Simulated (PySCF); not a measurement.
**One shape, several levels: S2O (Disulfur monoxide)**

Aim: a comparison of 6 runs (BHLYP/def2-TZVP, BLYP/def2-TZVP, PBE/def2-TZVP, PBE0/def2-TZVP, TPSS/def2-TZVP, CCSD(T)/def2-TZVP) of S2O (Disulfur monoxide). 

Program for the calculation: PySCF 2.14.0.

1 further run of the same task is left out (set aside as unsound or not needed). Runs told in other sessions of the task aren't counted.

**What is known from experiment.**

The species is the bent gas-phase molecule with the atom order S–S–O; all the values are compiled ones from reference works. Its geometry comes from infrared and microwave spectroscopy and is given under several definitions of structure, which treat zero-point vibration differently and so need not coincide. The S–O distance is 1.45621 ± 0.00013 Å as the equilibrium value r_e, 1.4554 ± 0.0003 Å in the mass-dependent structure r_m^ρ, 1.4586 ± 0.0019 Å in the substitution structure r_s and 1.457 ± 0.015 Å in the effective structure r_0 [4]. These span about 0.003 Å, and the gap of 0.0008 Å between r_e and r_m^ρ exceeds their combined uncertainties. For comparison with a computed energy minimum, r_e is the appropriate S–O distance, since the other three are not defined at the minimum. The S–S distance is 1.8840 ± 0.0002 Å (r_m^ρ), 1.8852 ± 0.0022 Å (r_s) and 1.887 ± 0.012 Å (r_0) [4], three values that agree within their uncertainties. Of these, r_m^ρ is designed to approximate the equilibrium distance most closely, but the S–O results show that it can depart from r_e by more than its quoted error. The S–S–O angle depends little on the definition: it is 117.876 ± 0.004° at equilibrium, 117.89 ± 0.01° for r_m^ρ, 117.91 ± 0.17° for r_s and 118.01 ± 0.43° for r_0 [4], while another compilation gives an r_0 angle of 118° [3].

The rotational constants from rotational spectroscopy, in the A-reduction, are A = 41915.44 MHz, B = 5059.1 MHz and C = 4507.16 MHz [6]. A second compilation lists A₀ = 1.398 cm⁻¹, B₀ = 0.169 cm⁻¹ and C₀ = 0.150 cm⁻¹ for the ground vibrational level [3], and the two sets agree after conversion of units, to the digits given. With B and C close together and A much larger, the molecule is a near-prolate asymmetric top. The total electric dipole moment is 1.47 D [5]. The first ionisation energy of the SSO isomer is 10.584 ± 0.005 eV [2]. The enthalpy of formation of the ideal gas from the elements at 0 K is −12.75 ± 0.25 kcal/mol [1]. This enthalpy includes the molecule's zero-point energy, roughly 3 kcal/mol, which has to be added to a static electronic energy, with the corresponding terms for the elements, before the two are compared.

Sources

[1] a printed reference work, on enthalpies of formation of small gas molecules
[2] a printed reference work, on ionisation energies of gas-phase atoms and small molecules
[3] a printed reference work, on rotational constants and geometry of small molecules
[4] a printed reference work, on Structures of small inorganic molecules from spectroscopy
[5] a printed reference work, on electric dipole moments of small molecules
[6] a printed reference work, on rotational and centrifugal distortion constants of asymmetric rotors

The runs below aren't set against these values.

## 1. Starting point

S2O: 3 atoms, total charge 0, spin state singlet. As SMILES, `O=S=S`. The coordinates come from a GFN2-xTB relaxation.

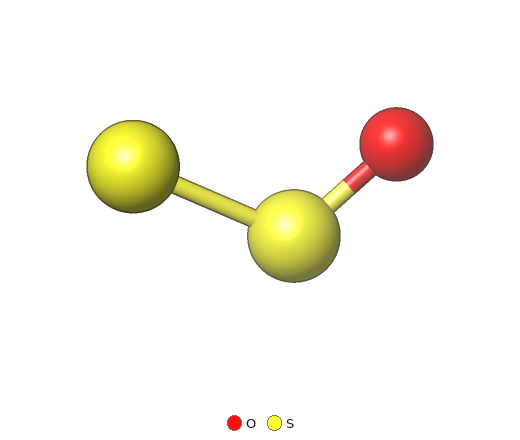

The structure, seen from a chosen angle (oxygen red, sulfur yellow).

## 2. The energy at BHLYP/def2-TZVP (run 1)

input.py reads:

```python
from pyscf import gto, dft

mol = gto.Mole()
mol.atom = [
    ('O', (0.431370, 1.195520, 0.483120)),
    ('S', (0.559470, -0.210460, 0.159300)),
    ('S', (-0.990830, -0.985060, -0.642420)),
]
mol.basis = 'def2-tzvp'
mol.max_memory = 1860
mol.verbose = 4
mol.build()

mf = dft.RKS(mol, xc='bhandhlyp')
mf.conv_tol = 1e-10
mf.grids.level = 5
mf.kernel()
if not mf.converged:
    mf = mf.newton().run(mf.mo_coeff, mf.mo_occ)

e_tot = mf.e_tot
print(f'total energy: {e_tot:.8f} hartree')
```

Command:

```
$ OMP_NUM_THREADS=1 python input.py
```

The program printed:

```text
PySCF version 2.14.0

[INPUT] num. atoms = 3
[INPUT] num. electrons = 40
[INPUT] charge = 0
[INPUT] spin (= nelec alpha-beta = 2S) = 0
[INPUT] symmetry False subgroup None
[INPUT] Mole.unit = angstrom
[INPUT] Symbol           X                Y                Z      unit          X                Y                Z       unit  Magmom
[INPUT]  1 O      0.431370000000   1.195520000000   0.483120000000 AA    0.815171158354   2.259205376440   0.912964485300 Bohr   0.0
[INPUT]  2 S      0.559470000000  -0.210460000000   0.159300000000 AA    1.057245074910  -0.397711760176   0.301033371643 Bohr   0.0
[INPUT]  3 S     -0.990830000000  -0.985060000000  -0.642420000000 AA   -1.872397336003  -1.861493616264  -1.213997856943 Bohr   0.0

[... 64 lines left out ...]
converged SCF energy = -871.588798470164
total energy: -871.58879847 hartree
```

Run time: 12 s. Hardware: 1 thread of Arm Neoverse V2, shared host; peak memory 0.53 GiB.

## 3. The energy at BLYP/def2-TZVP (run 2)

input.py reads:

```python
from pyscf import gto, dft

molecule = gto.Mole()
molecule.atom = 'O 0.431370 1.195520 0.483120; S 0.559470 -0.210460 0.159300; S -0.990830 -0.985060 -0.642420'
molecule.basis = 'def2-tzvp'
molecule.verbose = 3
molecule.spin = 0
molecule.max_memory = 1860
molecule.build()

calc0 = dft.RKS(molecule, xc='blyp')
calc0.grids.level = 5
calc0.conv_tol = 1e-10
calc0.kernel()
if not calc0.converged:
    calc0 = calc0.newton().run(calc0.mo_coeff, calc0.mo_occ)

energy = calc0.e_tot
print('Final energy', energy)
```

Command:

```
$ OMP_NUM_THREADS=1 python input.py
```

The program printed:

```text
converged SCF energy = -871.654232609542
Final energy -871.6542326095419
```

Run time: 12 s. Hardware: 1 thread of Arm Neoverse V2, shared host; peak memory 0.53 GiB.

## 4. The energy at PBE/def2-TZVP (run 3)

job.py reads:

```python
from pyscf import gto, dft

mol = gto.M(
    atom='O 0.431370 1.195520 0.483120; S 0.559470 -0.210460 0.159300; S -0.990830 -0.985060 -0.642420',
    max_memory=1860,
    basis='def2-tzvp',
    verbose=3,
)

calc0 = dft.RKS(mol)
calc0.xc = 'pbe'
calc0.grids.level = 5
calc0.conv_tol = 1e-10
calc0.kernel()
if not calc0.converged:
    calc0 = calc0.newton().run(calc0.mo_coeff, calc0.mo_occ)

e_final = calc0.e_tot
print('E(%s) = %.9f' % ('PBE', e_final))
```

Command:

```
$ OMP_NUM_THREADS=1 python job.py
```

The program printed:

```text
converged SCF energy = -871.247054629379
E(PBE) = -871.247054629
```

It took 12 s on 1 thread of Arm Neoverse V2, shared host; peak memory 0.53 GiB.

Runs 4 to 5 aren't shown in full; the table further down has their settings and results.

## 5. A single-point energy at CCSD(T)/def2-TZVP (run 6)

run.py reads:

```python
# Disulfur monoxide
from pyscf import gto, cc

mol = gto.M(
    atom='''
O      0.815171     2.259205     0.912964
S      1.057245    -0.397712     0.301033
S     -1.872397    -1.861494    -1.213998
''',
    spin=0,
    basis='def2-tzvp',
    max_memory=1860,
    verbose=3,
    unit='bohr',
)

hf = mol.RHF()
hf.conv_tol = 1e-10
hf.kernel()
if not hf.converged:
    hf = hf.newton().run(hf.mo_coeff, hf.mo_occ)

mycc = cc.CCSD(hf, frozen=11)
mycc.kernel()
e_t = mycc.ccsd_t()
e_tot = mycc.e_tot + e_t
print('E(%s) = %.9f' % ('CCSD(T)', e_tot))
```

Command:

```
$ OMP_NUM_THREADS=1 python run.py
```

The program printed:

```text
converged SCF energy = -869.930569151528
E(CCSD) = -870.5299650949501  E_corr = -0.5993959434221713
CCSD(T) correction = -0.0365316064652141
E(CCSD(T)) = -870.566496701
```

Run time: 36 s. Hardware: 1 thread of Arm Neoverse V2, shared host; peak memory 0.66 GiB.

## 6. All runs side by side

```
run              level  integration grid  frozen core orbitals  energy (Eh)  dipole moment (D) of the reference  HOMO energy (eV)  LUMO energy (eV)  wall time
  1    BHLYP/def2-TZVP                 5                     –  -871.588798                                1.69             -9.20             -3.12       12 s
  2     BLYP/def2-TZVP                 5                     –  -871.654233                                1.40             -6.66             -4.59       12 s
  3      PBE/def2-TZVP                 5                     –  -871.247055                                1.32             -6.83             -4.73       12 s
  4     PBE0/def2-TZVP                 5                     –  -871.288530                                1.47             -8.09             -4.01       12 s
  5     TPSS/def2-TZVP                 5                     –  -871.707541                                1.32             -6.92             -4.73       26 s
  6  CCSD(T)/def2-TZVP                 –                    11  -870.566497                                1.87            -10.97             -0.72       36 s
```

## 7. Summary of results

```
                                           quantity          value
                                run 6: total energy  -870.56650 Eh
        run 6: dipole moment (Hartree–Fock density)         1.87 D
         run 6: HOMO energy (Hartree–Fock orbitals)      -10.97 eV
         run 6: LUMO energy (Hartree–Fock orbitals)       -0.72 eV
       run 6: HOMO–LUMO gap (Hartree–Fock orbitals)       10.25 eV
run 6: correlation energy (11 core orbitals frozen)     -635.9 mEh
                              run 6: (T) correction     -36.53 mEh
                               run 6: T1 diagnostic          0.022
```

In words: Over runs 1, 2, 3, 4, 5 the dipole moment (its size) runs from 1.32 D (PBE/def2-TZVP) to 1.69 D (BHLYP/def2-TZVP). Over runs 1, 2, 3, 4, 5 the HOMO–LUMO gap runs from 2.07 eV (BLYP/def2-TZVP) to 6.08 eV (BHLYP/def2-TZVP). Totals of different functionals can't be ranked against each other. All runs together took 1.8 min, the longest 36 s.
